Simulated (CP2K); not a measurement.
**C2F4 (tetrafluoroethylene) at wB97X/6-31G(d) (spherical functions)**

What is the vertical singlet–triplet gap of C2F4 (tetrafluoroethylene) at wB97X/6-31G* (spherical functions)? 

Program for the calculation: CP2K 2026.2.

1 further run of the same task is left out (set aside as unsound or not needed).

**What is known from experiment.**

Tetrafluoroethylene, C₂F₄: measured energies and geometry of the free molecule

These values for gaseous C₂F₄ come from reference works. Dissociative photoionization gives 0 K onsets of 13.717 ± 0.007 eV for CF₃⁺ + CF, 13.740 ± 0.01 eV for CF⁺ + CF₃ and 14.16 ± 0.04 eV for CF₂⁺ + CF₂ [1]. The first two channels differ only in which fragment carries the charge, so their separation of 0.023 eV is the difference between the ionization energies of CF and CF₃. The 0 K onset for CF⁺ + CF₂ + F is 17.39 ± 0.06 eV [1]. It lies 3.65 eV above that for CF⁺ + CF₃, which corresponds to the energy needed to remove F from CF₃. Loss of F from excited states, giving C₂F₃⁺, sets in at 15.88 ± 0.03 eV [1]; this onset is better taken as an upper limit to the ground-state reaction energy than as that energy itself.

The first ionization potential is 10.12 eV [2], close to the well-known adiabatic value. A vertical energy calculated at the neutral geometry lies higher, because the C=C bond lengthens on ionization.

The C–F bond length from gas electron diffraction is 1.319 Å [5]. The F–C–F angle is given as 112.4° [4] and as 114° [3]; the latter is an older, rounded value, and the former is preferred.

The compiled formation enthalpies are doubtful. They are −155.5 kcal/mol at 298.15 K and −154.68 kcal/mol at 0 K [7], and −650.6 kJ/mol [6], which is the 298.15 K value in other units and not independent support. All are old and not negative enough: the usual room-temperature value is now about −675 kJ/mol.

Sources

[1] a printed reference work, on dissociative photoionization thermochemistry of fluorinated ethenes
[2] a printed reference work, on ionization potentials of molecular species
[3] a printed reference work, on bond angles and electron pair repulsion in molecules
[4] a printed reference work, on molecular geometry and bond angles from electron pair domains
[5] a printed reference work, on gas-phase molecular structures of organic and organometallic molecules
[6] a printed reference work, on thermochemistry of gases and solids in plasma processing
[7] a printed reference work, on thermochemical properties of small carbon compounds

This is context; the session makes no direct comparison.

**1. The system as given**

The species is C2F4 (6 atoms), meant as a singlet with charge 0. As SMILES, `FC(F)=C(F)F`. The coordinates come from a PBE0-D4/def2-TZVP relaxation.

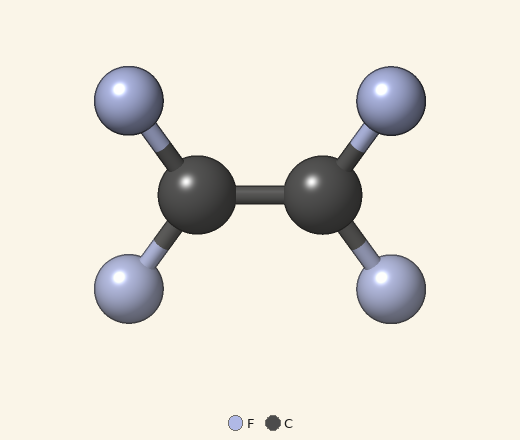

The structure, seen from a chosen angle (fluorine light blue, carbon dark grey).

**2. A single-point energy at wB97X/6-31G(d) (spherical functions)**

Contents of calc.inp:

```
&FORCE_EVAL
 METHOD QS
 &DFT
  BASIS_SET_FILE_NAME ./6_31gs.basis
  POTENTIAL_FILE_NAME POTENTIAL
  CHARGE 0
  MULTIPLICITY 1
  # Quickstep
  &QS
   METHOD GAPW
   EPS_DEFAULT 1.0E-10
  &END QS
  # plane-wave cutoff in Ry
  &MGRID
   CUTOFF 280
   REL_CUTOFF 50
   NGRIDS 4
  &END MGRID
  &POISSON
   PERIODIC NONE
   POISSON_SOLVER MULTIPOLE
  &END POISSON
  &SCF
   SCF_GUESS ATOMIC
   EPS_SCF 1.0E-07
   MAX_SCF 80
   ADDED_MOS 10
   &DIAGONALIZATION
    ALGORITHM STANDARD
   &END DIAGONALIZATION
   &MIXING
    METHOD DIRECT_P_MIXING
    ALPHA 0.4
   &END MIXING
  &END SCF
  # functional
  &XC
   &XC_FUNCTIONAL
    &HYB_GGA_XC_WB97X
    &END HYB_GGA_XC_WB97X
   &END XC_FUNCTIONAL
   # exact exchange
   &HF
    FRACTION 1.0
    &SCREENING
     EPS_SCHWARZ 1.0E-10
     SCREEN_ON_INITIAL_P F
    &END SCREENING
    &INTERACTION_POTENTIAL
     POTENTIAL_TYPE MIX_CL
     SCALE_COULOMB 0.157706
     SCALE_LONGRANGE 0.842294
     OMEGA 0.3
    &END INTERACTION_POTENTIAL
    &MEMORY
     MAX_MEMORY 1050
    &END MEMORY
   &END HF
  &END XC
  &PRINT
   &MOMENTS
    PERIODIC F
    REFERENCE COM
    MAX_MOMENT 1
   &END MOMENTS
   &MO ON
    ENERGIES T
    OCCUPATION_NUMBERS T
    NDIGITS 6
    &EACH
     QS_SCF 0
    &END EACH
    ADD_LAST NUMERIC
   &END MO
   &LOWDIN ON
   &END LOWDIN
   &HIRSHFELD OFF
   &END HIRSHFELD
  &END PRINT
 &END DFT
 &SUBSYS
  &CELL
   ABC [angstrom] 9.3 10 8.7
   PERIODIC NONE
  &END CELL
  &COORD
   F      1.169200    -1.134500    -0.708000
   C      0.202500    -0.640200     0.025700
   F     -0.337500    -1.520600     0.832300
   C     -0.188400     0.618800    -0.041100
   F      0.351500     1.499300    -0.847600
   F     -1.155200     1.113100     0.692600
  &END COORD
  &TOPOLOGY
   &CENTER_COORDINATES
   &END CENTER_COORDINATES
  &END TOPOLOGY
  &KIND F
   BASIS_SET 6-31Gs
   POTENTIAL ALL
   LEBEDEV_GRID 194
   RADIAL_GRID 100
  &END KIND
  &KIND C
   BASIS_SET 6-31Gs
   POTENTIAL ALL
   LEBEDEV_GRID 194
   RADIAL_GRID 100
  &END KIND
 &END SUBSYS
&END FORCE_EVAL
&GLOBAL
 PROJECT calc
 RUN_TYPE ENERGY
 PRINT_LEVEL MEDIUM
&END GLOBAL
```

The run is started by

```bash
$ OMP_NUM_THREADS=1 cp2k.psmp calc.inp > calc.out
```

What it wrote:

```text
CP2K| version string:                                       CP2K version 2026.2
[...]
 GLOBAL| Method name                                                        CP2K
[...]
 GLOBAL| Run type                                                         ENERGY
[...]
 DFT| Spin restricted Kohn-Sham (RKS) calculation                            RKS
 DFT| Multiplicity                                                             1
[...]
 DFT| Charge                                                                   0
[...]
 FUNCTIONAL| HYB_GGA_XC_WB97X:
[...]
 QS| Method:                                                                GAPW
[...]
 QS| Density cutoff [a.u.]:                                                140.0
[...]
 QS| Relative density cutoff [a.u.]:                                        25.0
[...]
                             - Atoms:                                          6
[...]
                             - Spherical basis functions:                     84
[...]
 Number of electrons:                                                         48
[...]
     1 P_Mix/Diag. 0.40E+00    2.7     0.51409114      -476.6558508585 -4.77E+02
[...]
    15 DIIS/Diag.  0.11E-07    0.8     4.1839E-09      -475.3963092566  1.71E-13
  *** SCF run converged in    15 steps ***
[...]
  Overlap energy of the core charge distribution:               0.00000632377293
  Self energy of the core charge distribution:               -476.47905197729517
  Core Hamiltonian energy:                                    -33.26511914886144
  Hartree energy:                                              64.81737142853156
  Exchange-correlation energy:                                -11.03782380042144
  Hartree-Fock Exchange energy:                               -14.50162446847449
[...]
                     Mulliken Population Analysis
 #  Atom  Element  Kind  Atomic population                           Net charge
       1     F        1          9.253726                             -0.253726
       2     C        2          5.492349                              0.507651
       3     F        1          9.253906                             -0.253906
       4     C        2          5.492358                              0.507642
       5     F        1          9.253878                             -0.253878
       6     F        1          9.253783                             -0.253783
 # Total charge                             48.000000                  0.000000
[...]
  Dipole moment [Debye]
    X=  0.4278992E-03 Y= -0.2035657E-03 Z= -0.3116980E-03  Total=      0.0005672
 ENERGY| Total FORCE_EVAL ( QS ) energy [hartree]           -475.396309256604582
[...]
```

Wall time 15 s (1 thread of Arm Neoverse V1, shared host); peak memory 0.52 GiB.

**3. The triplet**

Contents of mol.inp:

```
&GLOBAL
  PROJECT mol
  RUN_TYPE ENERGY
  PRINT_LEVEL MEDIUM
&END GLOBAL
&FORCE_EVAL
  METHOD QUICKSTEP
  &DFT
    BASIS_SET_FILE_NAME ./6_31gs.basis
    POTENTIAL_FILE_NAME POTENTIAL
    CHARGE 0
    MULTIPLICITY 3
    UKS T
    ! Quickstep
    &QS
      METHOD GAPW
      EPS_DEFAULT 1.0E-10
    &END QS
    &MGRID
      CUTOFF 280
      REL_CUTOFF 50
      NGRIDS 4
    &END MGRID
    &POISSON
      PERIODIC NONE
      POISSON_SOLVER MULTIPOLE
    &END POISSON
    ! self-consistent field
    &SCF
      SCF_GUESS ATOMIC
      EPS_SCF 1.0E-07
      MAX_SCF 100
      ADDED_MOS 3
      &DIAGONALIZATION
        ALGORITHM STANDARD
      &END DIAGONALIZATION
      &MIXING
        METHOD DIRECT_P_MIXING
        ALPHA 0.4
      &END MIXING
    &END SCF
    ! functional
    &XC
      &XC_FUNCTIONAL
        &HYB_GGA_XC_WB97X
        &END HYB_GGA_XC_WB97X
      &END XC_FUNCTIONAL
      &HF
        FRACTION 1.0
        &SCREENING
          EPS_SCHWARZ 1.0E-10
          SCREEN_ON_INITIAL_P F
        &END SCREENING
        &INTERACTION_POTENTIAL
          POTENTIAL_TYPE MIX_CL
          SCALE_COULOMB 0.157706
          SCALE_LONGRANGE 0.842294
          OMEGA 0.3
        &END INTERACTION_POTENTIAL
        &MEMORY
          MAX_MEMORY 1050
        &END MEMORY
      &END HF
    &END XC
    ! extra output
    &PRINT
      &MOMENTS
        PERIODIC F
        REFERENCE COM
        MAX_MOMENT 1
      &END MOMENTS
      &MO ON
        ENERGIES T
        OCCUPATION_NUMBERS T
        NDIGITS 6
        &EACH
          QS_SCF 0
        &END EACH
        ADD_LAST NUMERIC
      &END MO
      &LOWDIN ON
      &END LOWDIN
      &HIRSHFELD OFF
      &END HIRSHFELD
    &END PRINT
  &END DFT
  ! atoms, cell and kinds
  &SUBSYS
    &CELL
      ABC [angstrom] 9.3 10 8.7
      PERIODIC NONE
    &END CELL
    &COORD
      F      1.169200    -1.134500    -0.708000
      C      0.202500    -0.640200     0.025700
      F     -0.337500    -1.520600     0.832300
      C     -0.188400     0.618800    -0.041100
      F      0.351500     1.499300    -0.847600
      F     -1.155200     1.113100     0.692600
    &END COORD
    &TOPOLOGY
      &CENTER_COORDINATES
      &END CENTER_COORDINATES
    &END TOPOLOGY
    &KIND F
      BASIS_SET 6-31Gs
      POTENTIAL ALL
      LEBEDEV_GRID 194
      RADIAL_GRID 100
    &END KIND
    &KIND C
      BASIS_SET 6-31Gs
      POTENTIAL ALL
      LEBEDEV_GRID 194
      RADIAL_GRID 100
    &END KIND
  &END SUBSYS
&END FORCE_EVAL
```

The run is started by

```bash
$ OMP_NUM_THREADS=1 cp2k.psmp mol.inp > mol.out
```

What it wrote:

```text
CP2K| version string:                                       CP2K version 2026.2
[...]
 GLOBAL| Method name                                                        CP2K
[...]
 GLOBAL| Run type                                                         ENERGY
[...]
 DFT| Spin unrestricted (spin-polarized) Kohn-Sham calculation               UKS
 DFT| Multiplicity                                                             3
[...]
 DFT| Charge                                                                   0
[...]
 FUNCTIONAL| HYB_GGA_XC_WB97X:
[...]
 QS| Method:                                                                GAPW
[...]
 QS| Density cutoff [a.u.]:                                                140.0
[...]
 QS| Relative density cutoff [a.u.]:                                        25.0
[...]
                             - Atoms:                                          6
[...]
                             - Spherical basis functions:                     84
[...]
 Number of electrons:                                                         25
[...]
     1 P_Mix/Diag. 0.40E+00    3.5     0.27644723      -476.6931301656 -4.77E+02
[...]
    23 DIIS/Diag.  0.84E-07    1.7     0.00000007      -475.1529150379  5.68E-14
  *** SCF run converged in    23 steps ***
[...]
  Overlap energy of the core charge distribution:               0.00000632377293
  Self energy of the core charge distribution:               -476.47905197729517
  Core Hamiltonian energy:                                    -32.97355809536311
  Hartree energy:                                              64.80873625862753
  Exchange-correlation energy:                                -11.06246486018036
  Hartree-Fock Exchange energy:                               -14.49244876149434
[...]
  Ideal and single determinant S**2 :                    2.000000       2.002876
[...]
                     Mulliken Population Analysis
 #  Atom  Element  Kind  Atomic population (alpha,beta) Net charge  Spin moment
       1     F        1         4.669042     4.545865    -0.214907     0.123176
       2     C        2         3.161786     2.408208     0.430006     0.753578
       3     F        1         4.669136     4.545927    -0.215063     0.123209
       4     C        2         3.161829     2.408192     0.429979     0.753637
       5     F        1         4.669113     4.545931    -0.215043     0.123182
       6     F        1         4.669095     4.545876    -0.214971     0.123219
 # Total charge and spin       25.000000    23.000000    -0.000000     2.000000
[...]
  Dipole moment [Debye]
    X=  0.6390763E-03 Y= -0.3393327E-03 Z= -0.4575290E-03  Total=      0.0008561
 ENERGY| Total FORCE_EVAL ( QS ) energy [hartree]           -475.152915037935941
[...]
```

Run time: 42 s. Hardware: 1 thread of Arm Neoverse V1, shared host; peak memory 0.63 GiB.

**4. Results**

Level: wB97X/6-31G* (spherical functions).

| quantity | value |
| --- | --- |
| singlet: total energy | -475.39631 Eh |
| singlet: dipole moment | 0.00 D |
| singlet: HOMO energy | -9.46 eV |
| singlet: LUMO energy | 3.65 eV |
| singlet: HOMO–LUMO gap | 13.11 eV |
| triplet: total energy | -475.15292 Eh |
| triplet: dipole moment | 0.00 D |
| triplet: HOMO energy (highest over α and β) | -2.79 eV |
| triplet: LUMO energy (lowest over α and β) | -1.71 eV |
| triplet: ⟨S²⟩ | 2.003 |
| vertical energy of the triplet above the singlet | 6.623 eV |

In words: At this shape the triplet lies 6.62 eV (153 kcal/mol) above the singlet.
